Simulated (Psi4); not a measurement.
**SiHCl3 (trichlorosilane) at MP3/def2-SVPD**

Aim: the energy change on altering one bond length of SiHCl3 (trichlorosilane) at MP3/def2-SVPD, from 2 runs. 

Program for the calculation: Psi4 1.11.

5 further runs of the same task are left out: 4 that didn't finish, 1 set aside as unsound or not needed. Runs told in other sessions of the task aren't counted.

**Experimental background.**

Q: What are the ionisation energies?
A: Photoelectron spectroscopy gives compiled vertical values of 11.94 eV for the a₂ chlorine lone pair and 14.75 eV for the e Si–Cl σ orbital [1].

Q: What is known of the structure and charge distribution?
A: Reference works give an Si–Cl bond length of 2.02 Å, an old value [5], and a total dipole moment of 0.86 D [2].

Q: Where do the Si–H vibrations lie?
A: Older compiled values put the stretch at 2256 cm⁻¹ and the doubly degenerate bend at 802 cm⁻¹ [6]. Later gas-phase values for the bend are about 10 cm⁻¹ higher. The stretch is tabulated as ω_e but is an observed fundamental; anharmonicity places the harmonic wavenumber roughly 70–80 cm⁻¹ above it.

Q: How strong is the Si–H bond?
A: An older compiled dissociation energy is 91.3 kcal/mol at 298 K [4]; later determinations are higher. Zero-point energy, partly offset by the thermal terms, makes the purely electronic dissociation energy larger than the 298 K value by roughly 4 kcal/mol.

Q: How readily do radicals abstract the hydrogen?
A: Arrhenius fits to gas kinetics give compiled activation energies of 4.3 kcal/mol for CH₃, forming CH₄ and SiCl₃, and 6.0 kcal/mol for CF₃, forming CHF₃ and SiCl₃ [3]. These are temperature coefficients of the rate, not classical barrier heights.

Sources

[1] a printed reference work, on photoelectron ionization energies of small inorganic molecules
[2] a printed reference work, on dielectric and dipole properties of inorganic substances
[3] a printed reference work, on gas-phase hydrogen abstraction by radicals from silanes
[4] a printed reference work, on bond dissociation energies of polyatomic molecules
[5] a printed reference work, on covalent bond distances in inorganic molecules
[6] a printed reference work, on molecular constants of gaseous chlorine compounds

The runs below aren't set against these values.

### 1 The molecule

The species is SiHCl3 (5 atoms), meant as a singlet with charge 0. SMILES: `Cl[SiH](Cl)Cl`. The coordinates come from a PBE0-D4/def2-TZVP relaxation.

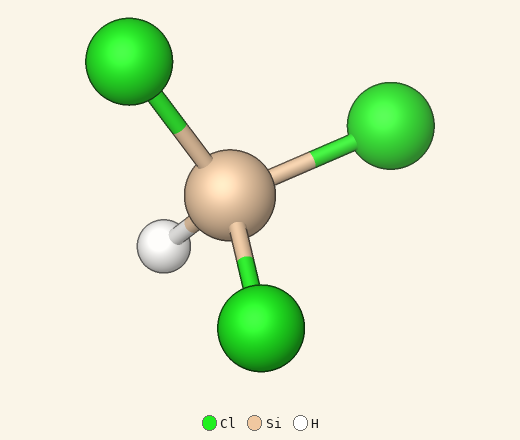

Viewed from a chosen angle; chlorine green, silicon light orange, hydrogen white.

### 2 A single-point energy at MP3/def2-SVPD

Contents of calc.inp:

```
memory 2.2 GB

molecule {
  0 1
  Cl
  Si 1 2.029671
  Cl 2 2.029635 1 109.49501
  Cl 2 2.029674 3 109.49494 1 -120.06075
  H 2 1.469038 3 109.44024 1 119.96989
  symmetry c1
}

set {
  basis           def2-SVPD
  reference       rhf
  puream          true
  e_convergence   1e-09
  d_convergence   1e-08
  scf_type        pk
  num_frozen_docc 20
  mp_type         conv
}

energy('mp3')
```

Run with:

```sh
psi4 calc.inp calc.out -n 1
```

calc.out:

```text
[...]
  Running in c1 symmetry.
[...]
  Nuclear repulsion =  338.990824912152789
[...]
  Multiplicity = 1
[...]
  Nalpha       = 33
  Nbeta        = 33
[...]
    Number of basis functions: 113
[...]
   @RHF iter   1: -1667.62389482800290   -8.08405e-03   2.16689e-03 DIIS/ADIIS
[...]
   @RHF iter  10: -1667.66358956685508   -1.36424e-11   4.40800e-09 DIIS
[...]
    Orbital Energies [Eh]
    ---------------------
    Doubly Occupied:
       1A   -104.826265     2A   -104.826259     3A   -104.826254
       4A    -68.900361     5A    -10.588238     6A    -10.588236
       7A    -10.588225     8A     -8.062920     9A     -8.062918
      10A     -8.062914    11A     -8.060223    12A     -8.060220
      13A     -8.060206    14A     -8.060195    15A     -8.060189
      16A     -8.060185    17A     -6.256969    18A     -4.368660
      19A     -4.368659    20A     -4.366588    21A     -1.158731
      22A     -1.114875    23A     -1.114874    24A     -0.731449
      25A     -0.591928    26A     -0.586496    27A     -0.586494
      28A     -0.511908    29A     -0.511907    30A     -0.485610
      31A     -0.485607    32A     -0.478069    33A     -0.469719
[...]
  @RHF Final Energy: -1667.66358956685508
   => Energetics <=
    Nuclear Repulsion Energy =            338.9908249121527888
    One-Electron Energy =               -2981.5441264759988371
    Two-Electron Energy =                 974.8897119969910818
    Total Energy =                      -1667.6635895668550802
[...]
 Multipole Moments:
 ------------------------------------------------------------------------------------
     Multipole            Electronic (a.u.)      Nuclear  (a.u.)        Total (a.u.)
 ------------------------------------------------------------------------------------
 L = 1.  Multiply by 2.5417464519 to convert [e a0] to [Debye]
 Dipole X            :          1.5600770           -1.8842050           -0.3241280
 Dipole Y            :         -0.8994168            1.0863647            0.1869479
 Dipole Z            :         -0.6359239            0.7680026            0.1320787
 Magnitude           :                                                    0.3968038
[...]
	SCS-MP2 Total Energy (a.u.)        : -1668.17698923344074
	SOS-MP2 Total Energy (a.u.)        : -1668.16880586093885
[...]
	SOS-PI-MP2 Total Energy (a.u.)     : -1668.20766865279143
[...]
	MP2 Total Energy (a.u.)            : -1668.19335597844497
[...]
	SCS-MP3 Total Energy (a.u.)        : -1668.18741848287050
[...]
	MP3 Total Energy (a.u.)            : -1668.23507297616379
[...]
```

It took 10 s on 1 thread of AMD EPYC 9R45 (Zen 5), shared host; peak memory 1.1 GiB.

### 3 The distorted shape, same level

Contents of cl3hsi.xyz:

```xyz
5
Cl3HSi
Cl     1.611732    -2.128501     1.345252
Si    -0.160498    -1.569761     0.528812
Cl     0.017700     1.933700    -0.491290
Cl    -0.555218    -2.727591    -1.090818
H     -1.230508    -1.736131     1.521522
```

Contents of run.py:

```python
import numpy as np
from ase.calculators.psi4 import Psi4
from ase.io import read

mol = read('cl3hsi.xyz')
calc = Psi4(atoms=mol, method='mp3', basis='def2-SVPD', memory='2200MB', num_threads=1, charge=0, multiplicity=1, label='cl3hsi', reference='rhf')
calc.psi4.set_options({'puream': True, 'e_convergence': 1e-09, 'd_convergence': 1e-08, 'scf_type': 'pk', 'num_frozen_docc': 20, 'mp_type': 'conv'})
mol.calc = calc

print(f'energy: {mol.get_potential_energy():.6f} eV')
```

Run with:

```sh
python run.py
```

cl3hsi.dat:

```text
[...]
  Running in c1 symmetry.
[...]
  Nuclear repulsion =  282.676169915692697
[...]
  Multiplicity = 1
[...]
  Nalpha       = 33
  Nbeta        = 33
[...]
    Number of basis functions: 113
[...]
   @RHF iter   1: -1667.36752351553378   -4.08542e-01   3.38495e-03 ADIIS/DIIS
[...]
   @RHF iter  13: -1667.49459864837490   -1.81899e-12   3.81758e-09 DIIS
[...]
    Orbital Energies [Eh]
    ---------------------
    Doubly Occupied:
       1A   -104.893594     2A   -104.893578     3A   -104.717879
       4A    -68.995144     5A    -10.654277     6A    -10.654270
       7A    -10.473902     8A     -8.128862     9A     -8.128861
      10A     -8.126045    11A     -8.126044    12A     -8.125830
      13A     -8.125822    14A     -7.947998    15A     -7.946243
      16A     -7.946238    17A     -6.347634    18A     -4.458482
      19A     -4.458048    20A     -4.456256    21A     -1.204295
      22A     -1.173229    23A     -0.955270    24A     -0.783419
      25A     -0.640143    26A     -0.633429    27A     -0.581613
      28A     -0.548479    29A     -0.548159    30A     -0.535501
      31A     -0.372644    32A     -0.372595    33A     -0.355510
[...]
  @RHF Final Energy: -1667.49459864837490
   => Energetics <=
    Nuclear Repulsion Energy =            282.6761699156926966
    One-Electron Energy =               -2867.7229517167002086
    Two-Electron Energy =                 917.5521831526324377
    Total Energy =                      -1667.4945986483749039
[...]
 Multipole Moments:
 ------------------------------------------------------------------------------------
     Multipole            Electronic (a.u.)      Nuclear  (a.u.)        Total (a.u.)
 ------------------------------------------------------------------------------------
 L = 1.  Multiply by 2.5417464519 to convert [e a0] to [Debye]
 Dipole X            :          1.4134192           -1.7155545           -0.3021353
 Dipole Y            :         -2.5182192           -0.9599983           -3.4782174
 Dipole Z            :         -0.6379659            1.7621156            1.1241497
 Magnitude           :                                                    3.6678324
[...]
	SCS-MP2 Total Energy (a.u.)        : -1668.02494384648230
	SOS-MP2 Total Energy (a.u.)        : -1668.01799007748923
[...]
	SOS-PI-MP2 Total Energy (a.u.)     : -1668.05825095665182
[...]
	MP2 Total Energy (a.u.)            : -1668.03885138446776
[...]
	SCS-MP3 Total Energy (a.u.)        : -1668.03503525479027
[...]
	MP3 Total Energy (a.u.)            : -1668.07921701770010
[...]
```

The script printed:

```text
energy: -45390.747493 eV
```

Wall time 11 s (1 thread of AMD EPYC 9R45 (Zen 5), shared host); peak memory 1.1 GiB.

### 4 Outcome

Level: MP3/def2-SVPD, 20 core orbitals frozen.

```
                                                           quantity           value
                                          first shape: total energy  -1668.23507 Eh
                   first shape: HOMO energy (Hartree–Fock orbitals)       -12.78 eV
                   first shape: LUMO energy (Hartree–Fock orbitals)         2.12 eV
                 first shape: HOMO–LUMO gap (Hartree–Fock orbitals)        14.90 eV
          first shape: correlation energy (20 core orbitals frozen)      -571.5 mEh
                                      distorted shape: total energy  -1668.07922 Eh
               distorted shape: HOMO energy (Hartree–Fock orbitals)        -9.67 eV
               distorted shape: LUMO energy (Hartree–Fock orbitals)        -2.61 eV
             distorted shape: HOMO–LUMO gap (Hartree–Fock orbitals)         7.07 eV
      distorted shape: correlation energy (20 core orbitals frozen)      -584.6 mEh
energy change with the Si2–Cl3 bond stretched from 2.030 to 3.653 Å        4.241 eV
```

One bond (distorted shape) is far stretched, which a spin-restricted single reference describes badly; perturbation theory on it can break down and give far too much correlation. With the Si2–Cl3 bond stretched from 2.030 to 3.653 Å the energy rises by 4.24 eV (409 kJ/mol). The first shape isn't relaxed at this level, so the change isn't measured from a minimum. A restricted reference can't describe the breaking bond well at this length.
